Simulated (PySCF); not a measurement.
**One shape, several levels: triplet CH3Br**

Wanted: a comparison of 6 runs (U-revPBE/cc-pVTZ, UB3LYP/cc-pVTZ, UBLYP/cc-pVTZ, UM06-L/cc-pVTZ, UPBE0/cc-pVTZ, UTPSS/cc-pVTZ) of triplet CH3Br. Input form: a Python script.

The results are computed with PySCF 2.14.0.

3 further runs of the same task are left out: 3 set aside as unsound or not needed. Runs told in other sessions of the task aren't counted.

**What is known from experiment.**

Bromomethane is a symmetric top of C₃ᵥ symmetry, in which a polar single bond along the threefold axis joins a methyl group to bromine. The values below are compiled ones from reference works, and serve as a guide rather than as a fine test of a calculation.

The length of the C–Br bond is given as 1.939 Å from spectroscopy [6], as 1.936 Å in an older literature value [7] and as 193 pm [5]. The rotational constant B, perpendicular to the axis, is 9568.19 MHz [12]; the ground-state B₀ of 0.319160 cm⁻¹ [1] is the same result in other units. Its size fits the isotopologue with ⁷⁹Br, whose mass is the one to use in a comparison.

The polarity of the bond shows in the gas-phase dipole moment, listed as 1.82 D [2], 1.822 D [3] and 1.81 D [4]. The mean polarisability is 5.51 × 10⁻²⁴ cm³, an older value [17].

Infrared spectroscopy of the gas gives all six fundamentals. The C–Br stretch ν₃ lies at 611 cm⁻¹, the methyl rock ν₆ at 953.8 cm⁻¹, and the symmetric and degenerate methyl deformations ν₂ and ν₅ at 1305.1 and 1443.1 cm⁻¹ [1]. The symmetric and degenerate C–H stretches, ν₁ and ν₄, are at 2972 and 3056.3 cm⁻¹ [1]. These are observed, anharmonic frequencies: harmonic ones would be higher, by roughly 4 % for the C–H stretches and by only 1 or 2 % for the C–Br stretch.

Breaking the C–Br bond to give CH₃ and Br takes 294 kJ/mol [5]. A static well depth computed without spin-orbit coupling should be larger, for two reasons. The molecule loses roughly 17 kJ/mol of zero-point energy on dissociation, and spin-orbit coupling lowers the free bromine atom by roughly 15 kJ/mol.

The standard enthalpy of formation of the gas is −35.5 kJ/mol in one reference work [10] and −35.4 kJ/mol in another [11]. An older compilation has −8.4 kcal/mol at 298 K, or about −35 kJ/mol, and −4.72 kcal/mol at 0 K [9]. The two temperatures thus differ by 3.7 kcal/mol, and a computed value has to be matched to the right one. By convention the standard state of bromine at 298 K is the liquid, not gaseous Br₂.

The lone pairs on bromine govern the remaining energies. The first ionisation potential is 10.54 eV, a literature value quoted in a reference work [16], and the proton affinity is 664.2 kJ/mol [8]. In the ultraviolet, the A–X absorption is a continuum with its maximum at 49000 cm⁻¹ [1]; this is the top of a broad band, not an adiabatic excitation energy.

Methyl proton shifts of 2.69 ppm [13], 2.7 ppm [14] and, relative to tetramethylsilane, 2.68 ppm [15] are also tabulated. They are probably solution values, and so are doubtful as data for the free molecule.

Sources

[1] a printed reference work, on electronic states and constants of methyl halide molecules
[2] a printed reference work, on dipole moments of bonds and organic groups
[3] a printed reference work, on permittivity and dipole moments of gases
[4] a printed reference work, on selected electric dipole moments of small molecules
[5] a printed reference work, on naming, properties and preparation of alkyl halides
[6] a printed reference work, on bond lengths and angles of small carbon compounds
[7] a printed reference work, on hydrolysis kinetics and structure of acyl halides
[8] a printed reference work, on gas-phase proton affinities of small molecules
[9] a printed reference work, on thermochemical properties of small carbon compounds
[10] a printed reference work, on standard thermodynamic properties of carbon compounds
[11] a printed reference work, on standard thermodynamic properties of chemical substances
[12] a printed reference work, on rotational energy levels of symmetric rotor molecules
[13] a printed reference work, on organic acidities, proton shifts and infrared bands
[14] a printed reference work, on proton NMR shifts, units and azeotrope tables
[15] a printed reference work, on proton NMR chemical shifts and substituent effects
[16] a printed reference work, on ion-molecule reactions of neopentane with additives
[17] a printed reference work, on dielectric and polar properties of organic molecules

This is context; the session makes no direct comparison.

### 1 The structure to begin with

CH3Br has 5 atoms, charge 0, and is taken as a triplet. As SMILES of the parent species, `CBr`. The coordinates come from a PBE0-D4/def2-TZVP relaxation. That shape belongs to the parent species and isn't relaxed for this state.

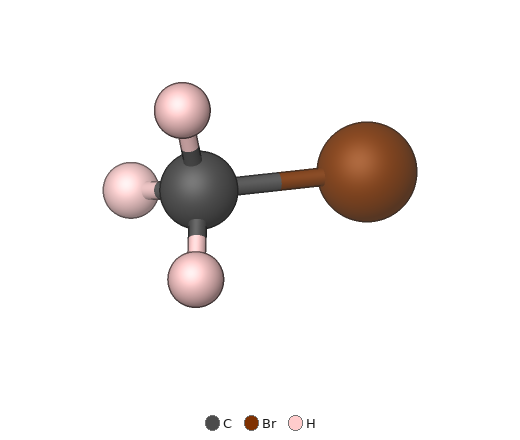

Viewed from a chosen angle; carbon dark grey, bromine brown, hydrogen pink.

### 2 A single-point energy at U-revPBE/cc-pVTZ (run 1)

input.py

```python
from pyscf import gto, dft

molecule = gto.M(
    atom='''
C     -0.106300     0.123600     0.088400
Br     1.001100    -1.164400    -0.833200
H      0.516500     0.973700     0.351300
H     -0.506300    -0.354100     0.978000
H     -0.905000     0.421200    -0.584500
''',
    spin=2,
    verbose=3,
    basis='cc-pvtz',
    max_memory=1860,
)

calc0 = dft.UKS(molecule)
calc0.xc = 'revpbe'
calc0.conv_tol = 1e-10
calc0.grids.level = 5
calc0.kernel()
if not calc0.converged:
    calc0 = calc0.newton().run(calc0.mo_coeff, calc0.mo_occ)

etot = calc0.e_tot
print('E = %.10f Eh' % etot)
```

The run is started by

```bash
OMP_NUM_THREADS=1 python input.py
```

Log:

```text
WARN: HOMO -0.0682597506762992 >= LUMO -0.285047779414957

WARN: HOMO -0.0028756972995545 >= LUMO -0.23806249060688

WARN: HOMO -0.050445142956141 >= LUMO -0.238309789427832

WARN: HOMO -0.062181579985948 >= LUMO -0.265125355102136

WARN: HOMO -0.0522617884400187 >= LUMO -0.252392676409451

WARN: HOMO -0.0563952428645411 >= LUMO -0.255942796313105

WARN: HOMO -0.0556547071894808 >= LUMO -0.254718720086935

WARN: HOMO -0.0557117328173273 >= LUMO -0.254716255549465

WARN: HOMO -0.0556983595572511 >= LUMO -0.254697177319438

WARN: HOMO -0.0556999644152452 >= LUMO -0.25469576346961

WARN: HOMO -0.0557002288583721 >= LUMO -0.254693905533159

WARN: HOMO -0.0556995993046421 >= LUMO -0.254693294628558

WARN: HOMO -0.0556996807681127 >= LUMO -0.254693498561501

WARN: HOMO -0.0556995113150709 >= LUMO -0.254692781301812

WARN: HOMO -0.0556997361251579 >= LUMO -0.254692864970079

WARN: HOMO -0.0556996485460264 >= LUMO -0.254692744099392

WARN: HOMO -0.0557005944902329 >= LUMO -0.254693331728568

WARN: HOMO -0.0557003149345405 >= LUMO -0.254691891131014

WARN: HOMO -0.055700040358948 >= LUMO -0.254691660648805

WARN: HOMO -0.0556998257456272 >= LUMO -0.254691562243479

WARN: HOMO -0.055700186699756 >= LUMO -0.254689790281628

WARN: HOMO -0.0557004893979904 >= LUMO -0.254689642371484

WARN: HOMO -0.0557006097182224 >= LUMO -0.254687341736948

WARN: HOMO -0.0557011133792233 >= LUMO -0.254682916080448

WARN: HOMO -0.0557015496421958 >= LUMO -0.254685079262021

WARN: HOMO -0.0557013285019696 >= LUMO -0.254683534101658

WARN: HOMO -0.0557011176287254 >= LUMO -0.254684723259708

WARN: HOMO -0.055699366779292 >= LUMO -0.25469636379196

WARN: HOMO -0.0556997467210607 >= LUMO -0.254694939247777

WARN: HOMO -0.0556998420481758 >= LUMO -0.254694305775441

WARN: HOMO -0.055699806322508 >= LUMO -0.254694271743479

converged SCF energy = -2613.68900413026  <S^2> = 2.003168  2S+1 = 3.0021113
E = -2613.6890041303 Eh
```

Run time: 71 s. Hardware: 1 thread of Arm Neoverse V1, shared host; peak memory 0.62 GiB.

### 3 The energy at UB3LYP/cc-pVTZ (run 2)

job.py

```python
from pyscf import gto, dft

mol = gto.M(
    atom='''
C       -0.106300       0.123600       0.088400
Br       1.001100      -1.164400      -0.833200
H        0.516500       0.973700       0.351300
H       -0.506300      -0.354100       0.978000
H       -0.905000       0.421200      -0.584500
''',
    max_memory=1860,
    verbose=3,
    basis='cc-pvtz',
    spin=2,
)

mf = dft.UKS(mol)
mf.xc = 'b3lyp'
mf.grids.level = 5
mf.conv_tol = 1e-10
mf.kernel()
if not mf.converged:
    mf = mf.newton().run(mf.mo_coeff, mf.mo_occ)

e_final = mf.e_tot
print('Final energy', e_final)
```

The run is started by

```bash
OMP_NUM_THREADS=1 python job.py
```

Log:

```text
WARN: HOMO -0.0584175085468708 >= LUMO -0.308937112723168

WARN: HOMO -0.0517083087224002 >= LUMO -0.248535468827605

WARN: HOMO -0.0891565529452549 >= LUMO -0.237056452375201

WARN: HOMO -0.0864728907207297 >= LUMO -0.236601270813184

WARN: HOMO -0.0876714571580006 >= LUMO -0.234954532881185

WARN: HOMO -0.0868606850015698 >= LUMO -0.23346894815054

WARN: HOMO -0.0872489017019458 >= LUMO -0.233842755992823

WARN: HOMO -0.0872152539603235 >= LUMO -0.233799428046282

WARN: HOMO -0.0872095859797692 >= LUMO -0.233787385755658

WARN: HOMO -0.0872092383367136 >= LUMO -0.233786286865813

WARN: HOMO -0.0872097334966426 >= LUMO -0.233786385574723

WARN: HOMO -0.0872094481076928 >= LUMO -0.233786117770959

WARN: HOMO -0.0872095812852862 >= LUMO -0.233785712796212

converged SCF energy = -2613.9504582809  <S^2> = 2.0038315  2S+1 = 3.0025533
Final energy -2613.9504582809045
```

Wall time 36 s (1 thread of Arm Neoverse V1, shared host); peak memory 0.63 GiB.

Run 3 isn't shown in full; the table further down has it.

### 4 A single-point energy at UM06-L/cc-pVTZ (run 4)

calc.py

```python
from pyscf import gto, dft

mol = gto.M(
    atom='''
C     -0.106300     0.123600     0.088400
Br     1.001100    -1.164400    -0.833200
H      0.516500     0.973700     0.351300
H     -0.506300    -0.354100     0.978000
H     -0.905000     0.421200    -0.584500
''',
    charge=0,
    basis='cc-pvtz',
    spin=2,
    verbose=3,
    max_memory=1860,
)

ks = dft.UKS(mol)
ks.xc = 'm06-l'
ks.grids.level = 5
ks.conv_tol = 1e-10
ks.kernel()
if not ks.converged:
    ks = ks.newton().run(ks.mo_coeff, ks.mo_occ)

e_tot = ks.e_tot
print('Final energy', e_tot)
```

The run is started by

```bash
OMP_NUM_THREADS=1 python calc.py
```

Log:

```text
WARN: HOMO -0.0591695415980062 >= LUMO -0.287391295271297

WARN: HOMO -0.00395980664709228 >= LUMO -0.246697670296062

WARN: HOMO -0.0503070436969786 >= LUMO -0.238570932581055

WARN: HOMO -0.0611618630082713 >= LUMO -0.253199664897791

WARN: HOMO -0.0551235188968047 >= LUMO -0.244025937387132

WARN: HOMO -0.0570215122782116 >= LUMO -0.244705304643597

WARN: HOMO -0.0567035235796158 >= LUMO -0.244093061813667

WARN: HOMO -0.0567794379256359 >= LUMO -0.244151748716247

WARN: HOMO -0.0567595218270132 >= LUMO -0.24411096904719

WARN: HOMO -0.0567608072599235 >= LUMO -0.244109972471803

WARN: HOMO -0.0567611065997777 >= LUMO -0.244109973446394

WARN: HOMO -0.0567619796531389 >= LUMO -0.244111042703206

WARN: HOMO -0.0567619990583079 >= LUMO -0.244110803791768

WARN: HOMO -0.0567619600837475 >= LUMO -0.244110734669357

WARN: HOMO -0.0567619996700266 >= LUMO -0.244110758686466

WARN: HOMO -0.0567620637353272 >= LUMO -0.244110715305888

WARN: HOMO -0.0567618445202651 >= LUMO -0.244110816023307

WARN: HOMO -0.0567627662911079 >= LUMO -0.244102874087917

WARN: HOMO -0.0567632163332181 >= LUMO -0.244099900924917

WARN: HOMO -0.0567636839980921 >= LUMO -0.244087267154065

WARN: HOMO -0.0567635357810889 >= LUMO -0.244081170802353

WARN: HOMO -0.0567636004480949 >= LUMO -0.244079358242663

WARN: HOMO -0.0567632066104444 >= LUMO -0.244080387122567

WARN: HOMO -0.056763545009364 >= LUMO -0.244082939497675

WARN: HOMO -0.0567629876731122 >= LUMO -0.244084839798445

WARN: HOMO -0.0567647582918465 >= LUMO -0.244057981153606

WARN: HOMO -0.0567652324585222 >= LUMO -0.24405734325695

WARN: HOMO -0.0567641954614064 >= LUMO -0.244074515064

WARN: HOMO -0.0567660037814441 >= LUMO -0.244047707454445

WARN: HOMO -0.0567661189333624 >= LUMO -0.244043608596961

WARN: HOMO -0.0567661476007988 >= LUMO -0.244041338622594

WARN: HOMO -0.0567633123202711 >= LUMO -0.244095184535988

WARN: HOMO -0.056762639340274 >= LUMO -0.244104593383565

WARN: HOMO -0.0567657521548686 >= LUMO -0.244047636826284

WARN: HOMO -0.0567655189558831 >= LUMO -0.24405176352683

WARN: HOMO -0.0567645095641023 >= LUMO -0.244070112192739

WARN: HOMO -0.0567606170265691 >= LUMO -0.244131918186573

WARN: HOMO -0.0567627014262957 >= LUMO -0.244099902026072

WARN: HOMO -0.0567624006342999 >= LUMO -0.244105033428589

WARN: HOMO -0.0567621904293958 >= LUMO -0.244108571960265

WARN: HOMO -0.0567619263615171 >= LUMO -0.244112915232963

WARN: HOMO -0.0567619901718803 >= LUMO -0.244111887165515

WARN: HOMO -0.0567619959308754 >= LUMO -0.244111858445439

converged SCF energy = -2613.81376950389  <S^2> = 2.0076788  2S+1 = 3.0051149
Final energy -2613.813769503888
```

It took 3.8 min on 1 thread of Arm Neoverse V1, shared host; peak memory 0.69 GiB.

Run 5 isn't shown in full; the table further down has it.

### 5 A single-point energy at UTPSS/cc-pVTZ (run 6)

geometry.xyz

```xyz
5

C     -0.106300     0.123600     0.088400
Br     1.001100    -1.164400    -0.833200
H      0.516500     0.973700     0.351300
H     -0.506300    -0.354100     0.978000
H     -0.905000     0.421200    -0.584500
```

input.py

```python
from pyscf import gto, dft

molecule = gto.Mole()
molecule.atom = 'geometry.xyz'
molecule.basis = 'cc-pvtz'
molecule.spin = 2
molecule.verbose = 3
molecule.max_memory = 1860
molecule.build()

myscf = dft.UKS(molecule, xc='tpss')
myscf.grids.level = 5
myscf.conv_tol = 1e-10
myscf.kernel()
if not myscf.converged:
    myscf = myscf.newton().run(myscf.mo_coeff, myscf.mo_occ)

e_final = myscf.e_tot
print('E = %.10f Eh' % e_final)
```

The run is started by

```bash
OMP_NUM_THREADS=1 python input.py
```

Log:

```text
WARN: HOMO -0.0694273011436835 >= LUMO -0.291502333513914

WARN: HOMO -0.00688860614146947 >= LUMO -0.249216787718399

WARN: HOMO -0.0526404755071361 >= LUMO -0.240938381244088

WARN: HOMO -0.0637112472503105 >= LUMO -0.266209867117078

WARN: HOMO -0.0552825865772348 >= LUMO -0.254200219682605

WARN: HOMO -0.0592820382752102 >= LUMO -0.25721949268353

WARN: HOMO -0.058341839151705 >= LUMO -0.255797621361069

WARN: HOMO -0.0584517948204812 >= LUMO -0.255825257220545

WARN: HOMO -0.058433754665197 >= LUMO -0.255803649240139

WARN: HOMO -0.0584363551686717 >= LUMO -0.255800523100103

WARN: HOMO -0.0584370695820873 >= LUMO -0.255800362735288

WARN: HOMO -0.0584372003326941 >= LUMO -0.255800570948766

WARN: HOMO -0.0584373836376813 >= LUMO -0.255800838891654

WARN: HOMO -0.0584372614276489 >= LUMO -0.255800371767174

WARN: HOMO -0.0584373508038656 >= LUMO -0.255800436969261

WARN: HOMO -0.0584372865892178 >= LUMO -0.255800372795065

WARN: HOMO -0.0584373927409594 >= LUMO -0.255800837781145

converged SCF energy = -2613.83655388728  <S^2> = 2.0041559  2S+1 = 3.0027693
E = -2613.8365538873 Eh
```

Run time: 98 s. Hardware: 1 thread of Arm Neoverse V1, shared host; peak memory 0.69 GiB.

### 6 All runs side by side

```tsv
run	level	energy (Eh)	dipole moment (D)	HOMO energy (eV)	⟨S²⟩	wall time
1	U-revPBE/cc-pVTZ	-2613.689004	0.45	-1.52	2.003	71 s
2	UB3LYP/cc-pVTZ	-2613.950458	0.34	-2.37	2.004	36 s
3	UBLYP/cc-pVTZ	-2613.921137	0.40	-1.43	2.002	89 s
4	UM06-L/cc-pVTZ	-2613.813770	0.48	-1.54	2.008	3.8 min
5	UPBE0/cc-pVTZ	-2613.568318	0.38	-2.57	2.005	36 s
6	UTPSS/cc-pVTZ	-2613.836554	0.51	-1.59	2.004	98 s
```

### 7 Outcome

| quantity | value |
| --- | --- |
| run 6: total energy | -2613.83655 Eh |
| run 6: dipole moment | 0.51 D |
| run 6: HOMO energy (highest over α and β) | -1.59 eV |
| run 6: ⟨S²⟩ | 2.004 |

The dipole moment (its size) runs from 0.34 D (UB3LYP/cc-pVTZ) to 0.51 D (UTPSS/cc-pVTZ). Totals of different functionals can't be ranked against each other. All runs together took 9.3 min, the longest 3.8 min.
